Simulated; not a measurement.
**AsF3 (arsenic trifluoride) at wB97M-V/STO-3G**

What is the energy change on altering one bond length of AsF3 (arsenic trifluoride) at wB97M-V/STO-3G? 

The results are computed with an electronic-structure code.

37 further runs of the same task are left out: 10 that didn't finish, 27 set aside as unsound or not needed.

**What is known from experiment.**

Arsenic trifluoride is a pyramidal molecule of C₃ᵥ symmetry. The values below are for the gas and are taken from reference works.

The As–F bond length is given as 1.706 Å [8], as 1.710 Å from electron diffraction and microwave work [7], and, in an older value, as 1.712 ± 0.005 Å [9]. The F–As–F angle is given as 95.8° [5], 95.9°, again from electron diffraction and microwave work [7], and 96.2° [6]. These values span 0.006 Å and 0.4°. A rotational constant of 0.1961011 cm⁻¹ is listed [10]; its size matches B, for rotation about an axis perpendicular to the threefold axis. Arsenic and fluorine each have a single stable isotope, so it refers to one isotopologue.

The vibrational frequencies are 738.5 cm⁻¹ for the symmetric stretch ν₁ (A₁), 336.8 cm⁻¹ for the symmetric bend ν₂ (A₁), 698.8 cm⁻¹ for the degenerate stretch ν₃ (E) and 262.0 cm⁻¹ for the degenerate bend ν₄ (E) [4]. Anharmonicity places observed stretching fundamentals below the harmonic frequencies, here by roughly 1%, which is far more than the last quoted digit.

The electric dipole moment is 2.59 ± 0.05 D [3]. In the ultraviolet photoelectron spectrum the first band, assigned to ionisation from an a₁ orbital, has a vertical energy of 13.00 eV [11].

The enthalpy of formation of the gas from the elements is −187.80 kcal/mol at 298 K and −186.82 kcal/mol at 0 K [2]. An older compilation gives −218.3 kcal/mol at 25 °C [1]; this is about 30 kcal/mol more negative than the usual value, near −188 kcal/mol, and is doubtful. Zero-point energy is greater in the molecule than in the elements from which it forms, so a static reaction energy should be more negative than the 0 K enthalpy, by roughly 2 kcal/mol.

Sources

[1] a printed reference work, on standard heats of formation of inorganic compounds
[2] a printed reference work, on standard thermochemical data for arsenic and barium compounds
[3] a printed reference work, on gas-phase electric dipole moments of inorganic molecules
[4] a printed reference work, on vibrational frequencies of pyramidal inorganic molecules and ions
[5] a printed reference work, on bond angles and electron pair repulsion in molecules
[6] a printed reference work, on shapes of AB3 molecules and bond angles
[7] a printed reference work, on gas-phase structures of small inorganic molecules
[8] a printed reference work, on bond lengths and angles of gas-phase molecules
[9] a printed reference work, on bonding and structure of organoarsenic and organoantimony compounds
[10] a printed reference work, on rotational constants and geometries of four-atomic molecules
[11] a printed reference work, on ultraviolet photoelectron ionization energies of small molecules

This is context; the session makes no direct comparison.

### Step 1. The molecule

The species is AsF3 (4 atoms), meant as a singlet with charge 0. SMILES: `F[As](F)F`. The coordinates come from a PBE0-D4/def2-TZVP relaxation.

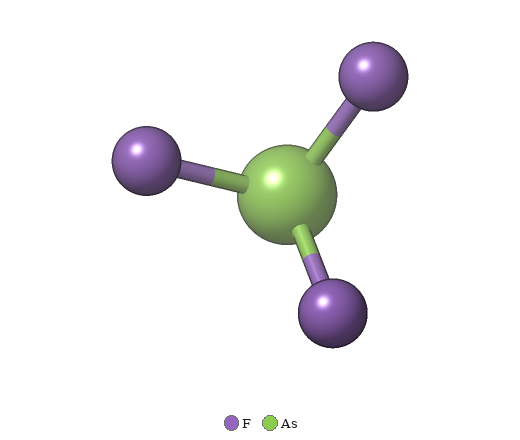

Viewed from a chosen angle; fluorine purple, arsenic green.

### Step 2. A single-point energy at wB97M-V/STO-3G

The input, run.yaml:

```yaml
crystal:
  periodic: [false, false, false]
  atoms:
    - {symbol: F, position_ang: [-0.445870, 0.395590, 1.362650]}
    - {symbol: As, position_ang: [-0.461950, -0.457240, -0.125630]}
    - {symbol: F, position_ang: [1.203970, -0.865930, -0.112740]}
    - {symbol: F, position_ang: [-0.296160, 0.927580, -1.124280]}
basis:
  gaussian:
    orbitals: STO-3G
total_charge: 0
hamiltonian:
  xc: {name: wB97M-V}
accuracy: high
```

Command:

```console
$ dft run run.yaml --threads 1 --pin off --max-ram 3480MiB --events-out events.jsonl --progress --plain --runs-dir runs
```

Output:

```text
Warning: RAYON_NUM_THREADS=1 ignored (pool sized by the plan → 1); use --threads N
Functional definition: wB97M-V
  name "wB97M-V"
  parameter omega = 0.3/bohr
  parameter cx = 0.15
  parameter cx01 = 1.007
  parameter cx10 = 0.259
  parameter css00 = 0.443
  parameter css04 = -1.437
  parameter css10 = -4.535
  parameter css20 = -3.390
  parameter css43 = 4.278
  parameter cos00 = 1.000
  parameter cos10 = 1.358
  parameter cos20 = 2.924
  parameter cos21 = -8.812
  parameter cos60 = -1.390
  parameter cos61 = 9.142
  parameter b = 6.0
  parameter c = 0.01
  gx(w, u) = 1 - cx + cx01*u + cx10*w
  gss(w, u) = css00 + css04*u^4 + css10*w + css20*w^2 + css43*w^4*u^3
  gos(w, u) = cos00 + cos10*w + (cos20 + cos21*u)*w^2 + (cos60 + cos61*u)*w^6
  exchange = spin_sum(e_x_unif_sr(omega)*gx(b97_w, b97_u_x)) + cx*exact_x_sr(omega) + exact_x_lr(omega)
  correlation = spin_sum(e_c_pw_mod_same_spin*gss(b97_w, b97_u_same))
      + integral(e_c_pw_mod_opposite_spin*gos(b97_w_opposite, b97_u_opposite)) + vv10(b, c)
564 factors; integrals over basis functions are off by at most 1.6e-8 eV
155 factors; integrals over basis functions are off by at most 8.9e-10 eV
mean field evaluation 1: about -68185.0680 eV, gradient 2.5e1 eV
mean field evaluation 2: about -68187.4998 eV, gradient 1.2e1 eV
mean field evaluation 4: about -68188.0181 eV, gradient 1.2e-1 eV
mean field evaluation 8: about -68188.0203 eV, gradient 2.0e-3 eV
mean field evaluation 16: about -68188.0203 eV, gradient 9.6e-8 eV
mean field -68188.02033030 eV, -2505.8635276384 hartree, gradient 2.2e-8 eV, S^2 0.000000; 0 other end points of the search recorded, 0 dependent functions left out
reference -68188.02033168 eV, -2505.8635276889 hartree; 30, 30 occupied and 3, 3 virtual orbitals, 564 factors
Total energy: -68188.02033168 eV, -2505.8635276889 hartree
```

Wall time 24 s (1 thread of Arm Neoverse V2, shared host); peak memory 0.31 GiB.

### Step 3. The distorted shape, same level

The input, run.yaml:

```yaml
crystal:
  periodic: [false, false, false]
  atoms:
    - symbol: F
      position_ang: [-0.487316, 0.049401, 1.612301]
    - symbol: As
      position_ang: [-0.503396, -0.803429, 0.124021]
    - symbol: F
      position_ang: [1.162524, -1.212119, 0.136911]
    - symbol: F
      position_ang: [-0.296160, 0.927580, -1.124280]
basis:
  gaussian: {orbitals: STO-3G}
hamiltonian: {xc: {name: wB97M-V}}
accuracy: high
```

Command:

```console
$ dft run run.yaml --threads 1 --pin off --max-ram 3480MiB --events-out events.jsonl --progress --plain --runs-dir runs
```

Output, shortened:

```text
Warning: RAYON_NUM_THREADS=1 ignored (pool sized by the plan → 1); use --threads N
[... 2 set-up lines as earlier in the session ...]
[...]
  gx(w, u) = 1 - cx + cx01*u + cx10*w
  gss(w, u) = css00 + css04*u^4 + css10*w + css20*w^2 + css43*w^4*u^3
  gos(w, u) = cos00 + cos10*w + (cos20 + cos21*u)*w^2 + (cos60 + cos61*u)*w^6
[...]
      + integral(e_c_pw_mod_opposite_spin*gos(b97_w_opposite, b97_u_opposite)) + vv10(b, c)
542 factors; integrals over basis functions are off by at most 3.3e-8 eV
154 factors; integrals over basis functions are off by at most 1.1e-9 eV
[...]
mean field -68186.60607806 eV, -2505.8115548271 hartree, gradient 6.7e-9 eV, S^2 0.000000; 0 other end points of the search recorded, 0 dependent functions left out
reference -68186.60607944 eV, -2505.8115548779 hartree; 30, 30 occupied and 3, 3 virtual orbitals, 542 factors
Total energy: -68186.60607944 eV, -2505.8115548779 hartree
```

Run time: 26 s. Hardware: 1 thread of Arm Neoverse V2, shared host; peak memory 0.31 GiB.

### Step 4. Outcome

At wB97M-V/STO-3G:

| quantity | value |
| --- | --- |
| first shape: total energy | -2505.86353 Eh |
| distorted shape: total energy | -2505.81155 Eh |
| energy change with the As2–F4 bond stretched from 1.715 to 2.144 Å | 1.414 eV |

In words: With the As2–F4 bond stretched from 1.715 to 2.144 Å the energy rises by 1.41 eV (33 kcal/mol). The first shape isn't relaxed at this level, so the change isn't measured from a minimum. The minimal basis adds a large error of its own.
